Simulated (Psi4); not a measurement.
**TlCl (SMILES [Cl][Tl]) at PBE/def2-TZVPP (core potential)**

What is the vertical singlet–triplet gap of TlCl at PBE/def2-TZVPP (core potential)? 

Program for the calculation: Psi4 1.11.

1 further run of the same task is left out (it didn't finish).

**What is known from experiment.**

Thallium monochloride, TlCl, as a free molecule

Gaseous TlCl is a closed-shell diatomic in which thallium(I) keeps its 6s pair and is bound to chlorine by a largely ionic bond. In the $X\,^1\Sigma^+$ ground state, compiled spectroscopic constants give an equilibrium bond length $r_e = 2.485$ Å, a rotational constant $B_e = 0.0914\ \mathrm{cm^{-1}}$ and a harmonic frequency $\omega_e = 283.7\ \mathrm{cm^{-1}}$ [1]. The length and the rotational constant are consistent with each other for $^{205}\mathrm{Tl}^{35}\mathrm{Cl}$.

The polarity of the bond shows in the dipole moment, compiled as $4.44 \pm 0.09$ D [7]; this is an older value, and later measurements give about 4.54 D. It shows also in the $^{35}\mathrm{Cl}$ quadrupole coupling, $eQq/h = -15.8$ MHz from microwave hyperfine structure [6], far smaller in magnitude than in covalent $\mathrm{Cl_2}$. Another compilation gives the same magnitude without regard to sign [5].

For the strength of the bond, reference works give $D_0 = 369\ \mathrm{kJ\,mol^{-1}}$ for $^{205}\mathrm{Tl}^{35}\mathrm{Cl}$ [2], a dissociation energy of $364\ \mathrm{kJ\,mol^{-1}}$ [4], and a rounded 3.8 eV [3], which is compatible with both. Spin-orbit coupling is decisive here: it lowers the free thallium atom by roughly 0.6 eV relative to its multiplet average, so a calculation without it overestimates the dissociation energy by an amount of that order.

In the ultraviolet, the molecule has an absorption maximum at 251.9 nm [3], which is a band position and not an adiabatic excitation energy.

Sources

[1] a printed reference work, on spectroscopic constants of diatomic molecules
[2] a printed reference work, on Group 13 diatomic hydrides and halides
[3] a printed reference work, on molecular absorption spectrometry of diatomic metal halides
[4] a printed reference work, on melting points, boiling points and bond dissociation energies
[5] a printed reference work, on nuclear quadrupole coupling in diatomic halides
[6] a printed reference work, on nuclear quadrupole coupling constants and chemical bonding
[7] a printed reference work, on gas-phase electric dipole moments of inorganic molecules

The runs below aren't set against these values.

**1. The molecule**

TlCl has 2 atoms, charge 0, and is taken as a singlet. As SMILES, `[Cl][Tl]`. The bond length is the measured one.

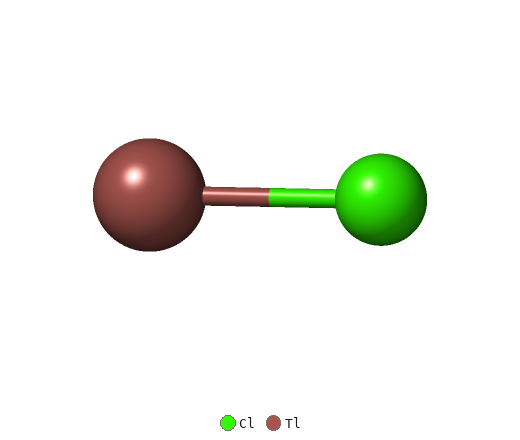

The structure, seen from a chosen angle (chlorine green, thallium brown).

**2. Energy and gradient at PBE/def2-TZVPP (core potential)**

Contents of run.py:

```python
import psi4

psi4.set_memory(1600000000)
psi4.set_num_threads(1)
psi4.core.set_output_file('run.log', False)

molecule = psi4.geometry("""
0 1
Cl     0.000000     0.000000     0.000000
Tl     0.000000     0.000000     2.484826
symmetry c1
""")

psi4.set_options({
    'basis': 'def2-TZVPP',
    'reference': 'rks',
    'puream': True,
    'e_convergence': 1e-09,
    'd_convergence': 1e-08,
    'scf_type': 'pk',
    'dft_radial_points': 99,
    'dft_spherical_points': 590,
})

energy_value, wavefunction = psi4.gradient('pbe', return_wfn=True)
psi4.oeprop(wavefunction, 'MAYER_INDICES', 'DIPOLE', 'LOWDIN_CHARGES')
print('gradient / Eh bohr^-1')
print(energy_value.np.round(6))
print(f'energy = {wavefunction.energy():.10f} Eh')
for k, v in sorted(psi4.core.scalar_variables().items()):
    print(f'{k:45s} {v:18.10f}')
```

Started as:

```sh
$ python run.py
```

run.log, shortened:

```text
[...]
    !!!  WARNING: ECP capability is in beta. Please check occupations closely.  !!!
[...]
  Running in c1 symmetry.
[...]
  Nuclear repulsion =   76.027965020162384
[...]
  Multiplicity = 1
[...]
  Nalpha       = 19
  Nbeta        = 19
[...]
    Number of basis functions: 92
[...]
   @RKS iter   1:  -632.49718191050749   -8.25775e-01   6.64086e-03 DIIS/ADIIS
[...]
   @RKS iter  11:  -632.66011598159207   -5.29781e-11   6.36855e-09 DIIS
[...]
    Orbital Energies [Eh]
    ---------------------
    Doubly Occupied:
       1A   -100.598701     2A     -9.112849     3A     -6.930977
       4A     -6.928612     5A     -6.928612     6A     -4.849233
       7A     -2.861913     8A     -2.861913     9A     -2.854421
      10A     -0.686311    11A     -0.591409    12A     -0.591409
      13A     -0.585194    14A     -0.585194    15A     -0.578366
      16A     -0.376348    17A     -0.243078    18A     -0.243078
      19A     -0.235766
[...]
  @RKS Final Energy:  -632.66011598159207
   => Energetics <=
    Nuclear Repulsion Energy =             76.0279650201623838
    One-Electron Energy =               -1089.7708858201499424
    Two-Electron Energy =                 424.1550368733146570
    DFT Exchange-Correlation Energy =     -43.0722320549190840
    Empirical Dispersion Energy =           0.0000000000000000
    VV10 Nonlocal Energy =                  0.0000000000000000
    Total Energy =                       -632.6601159815920710
[...]
  -Total Gradient:
     Atom            X                  Y                   Z
    ------   -----------------  -----------------  -----------------
       1       -0.000000000356     0.000000000921     0.006455705305
       2        0.000000000356    -0.000000000921    -0.006454408122
[...]
 Multipole Moments:
 ------------------------------------------------------------------------------------
     Multipole            Electronic (a.u.)      Nuclear  (a.u.)        Total (a.u.)
 ------------------------------------------------------------------------------------
 L = 1.  Multiply by 2.5417464519 to convert [e a0] to [Debye]
 Dipole X            :          0.0000000            0.0000000            0.0000000
 Dipole Y            :         -0.0000001            0.0000000           -0.0000001
 Dipole Z            :         55.4317430          -53.8212269            1.6105161
 Magnitude           :                                                    1.6105161
[...]
```

The script printed:

```text
gradient / Eh bohr^-1
[[-0.        0.        0.006456]
 [ 0.       -0.       -0.006454]]
energy = -632.6601159816 Eh
CURRENT ENERGY                                   -632.6601159816
CURRENT REFERENCE ENERGY                         -632.6601159816
DD SOLVATION ENERGY                                 0.0000000000
DFT FUNCTIONAL TOTAL ENERGY                      -632.6601159816
DFT TOTAL ENERGY                                 -632.6601159816
DFT VV10 ENERGY                                     0.0000000000
DFT XC ENERGY                                     -43.0722320549
GRID ELECTRONS ALPHA                               19.0000002237
GRID ELECTRONS BETA                                19.0000002237
GRID ELECTRONS TOTAL                               38.0000004474
NUCLEAR REPULSION ENERGY                           76.0279650202
ONE-ELECTRON ENERGY                             -1089.7708858201
PCM POLARIZATION ENERGY                             0.0000000000
PE ENERGY                                           0.0000000000
SCF ITERATION ENERGY                             -632.6601159816
SCF ITERATIONS                                     11.0000000000
SCF TOTAL ENERGY                                 -632.6601159816
TWO-ELECTRON ENERGY                               424.1550368733
XC GRID RADIAL POINTS                              99.0000000000
XC GRID SPHERICAL POINTS                          590.0000000000
XC GRID TOTAL POINTS                           108977.0000000000
```

Run time: 17 s. Hardware: 1 thread of Intel Xeon Platinum 8259CL at 2.50GHz (Skylake/Cascade Lake), shared host; peak memory 0.58 GiB.

**3. The triplet: a single-point energy at UPBE/def2-TZVPP (core potential)**

Contents of cltl.json:

```json
{
  "schema_name": "qcschema_input",
  "schema_version": 1,
  "molecule": {
    "schema_name": "qcschema_molecule",
    "schema_version": 2,
    "symbols": ["Cl", "Tl"],
    "geometry": [0.0, 0.0, 0.0, 0.0, 0.0, 4.69564061],
    "molecular_charge": 0,
    "molecular_multiplicity": 3,
    "fix_symmetry": "c1",
    "fix_com": true,
    "fix_orientation": true
  },
  "driver": "energy",
  "model": {
    "method": "pbe",
    "basis": "def2-TZVPP"
  },
  "keywords": {
    "reference": "uks",
    "puream": true,
    "e_convergence": 1e-09,
    "d_convergence": 1e-08,
    "scf_type": "pk",
    "dft_radial_points": 99,
    "dft_spherical_points": 590,
    "maxiter": 100,
    "scf_properties": ["MAYER_INDICES", "DIPOLE", "QUADRUPOLE"]
  }
}
```

Started as:

```sh
$ psi4 --qcschema cltl.json -n 1 --memory 1600MB
```

stdout, shortened:

```text
[...]
    !!!  WARNING: ECP capability is in beta. Please check occupations closely.  !!!
[...]
  Running in c1 symmetry.
[...]
  Nuclear repulsion =   76.027965010720877
[...]
  Multiplicity = 3
[...]
  Nalpha       = 20
  Nbeta        = 18
[...]
    Number of basis functions: 92
[...]
   @UKS iter   1:  -632.23916654161610   -5.10970e-01   6.82500e-03 ADIIS/DIIS
[...]
   @UKS iter  14:  -632.50877564527968   -1.13687e-13   2.61919e-09 DIIS
[...]
   @S^2 Observed:                2.003395734E+00
[...]
  @UKS Final Energy:  -632.50877564527968
   => Energetics <=
    Nuclear Repulsion Energy =             76.0279650107208766
    One-Electron Energy =               -1088.0647267976255534
    Two-Electron Energy =                 422.5339233458941521
    DFT Exchange-Correlation Energy =     -43.0059372042692729
    Empirical Dispersion Energy =           0.0000000000000000
    VV10 Nonlocal Energy =                  0.0000000000000000
    Total Energy =                       -632.5087756452796839
[...]
 Multipole Moments:
 ------------------------------------------------------------------------------------
     Multipole            Electronic (a.u.)      Nuclear  (a.u.)        Total (a.u.)
 ------------------------------------------------------------------------------------
 L = 1.  Multiply by 2.5417464519 to convert [e a0] to [Debye]
 Dipole X            :          0.0000005            0.0000000            0.0000005
 Dipole Y            :         -0.0000004            0.0000000           -0.0000004
 Dipole Z            :        -98.1155083           98.6084528            0.4929445
 Magnitude           :                                                    0.4929445
 L = 2.  Multiply by 1.3450342976 to convert [e a0^2] to [Debye ang]
 Quadrupole XX       :        -31.6309247            0.0000000          -31.6309247
 Quadrupole XY       :         -2.8327276            0.0000000           -2.8327276
[...]
```

The result, in JSON:

```text
{
 "driver": "energy",
 "model": {
  "method": "pbe",
  "basis": "def2-TZVPP"
 },
 "success": true,
 "return_result": -632.5087756452797,
 "properties": {
  "calcinfo_nbasis": 92,
  "calcinfo_nmo": 92,
  "calcinfo_nalpha": 20,
  "calcinfo_nbeta": 18,
  "calcinfo_natom": 2,
  "nuclear_repulsion_energy": 76.02796501072088,
  "return_energy": -632.5087756452797,
  "scf_one_electron_energy": -1088.0647267976256,
  "scf_two_electron_energy": 422.53392334589415,
  "scf_xc_energy": -43.00593720426927,
  "scf_dipole_moment": [4.5506287178684976e-07, -4.0078726521631756e-07, 0.49294448147323067],
  "scf_total_energy": -632.5087756452797,
  "scf_iterations": 14
 }
}
```

Run time: 14 s. Hardware: 1 thread of Intel Xeon Platinum 8259CL at 2.50GHz (Skylake/Cascade Lake), shared host; peak memory 0.58 GiB.

**4. What came out**

Level: PBE/def2-TZVPP (core potential).

| quantity | value |
| --- | --- |
| singlet: total energy | -632.66012 Eh |
| singlet: dipole moment | 4.09 D |
| singlet: HOMO energy | -6.42 eV |
| singlet: LUMO energy | -2.39 eV |
| singlet: HOMO–LUMO gap | 4.03 eV |
| singlet: largest force on an atom | 0.332 eV/Å |
| triplet: total energy | -632.50878 Eh |
| triplet: dipole moment | 1.25 D |
| triplet: HOMO energy (highest over α and β) | -2.94 eV |
| triplet: ⟨S²⟩ | 2.003 |
| vertical energy of the triplet above the singlet | 4.118 eV |

In words: At this shape the triplet lies 4.12 eV (95 kcal/mol) above the singlet. The largest force (singlet) is 0.33 eV/Å: the shape isn't a stationary point for this species at this level.
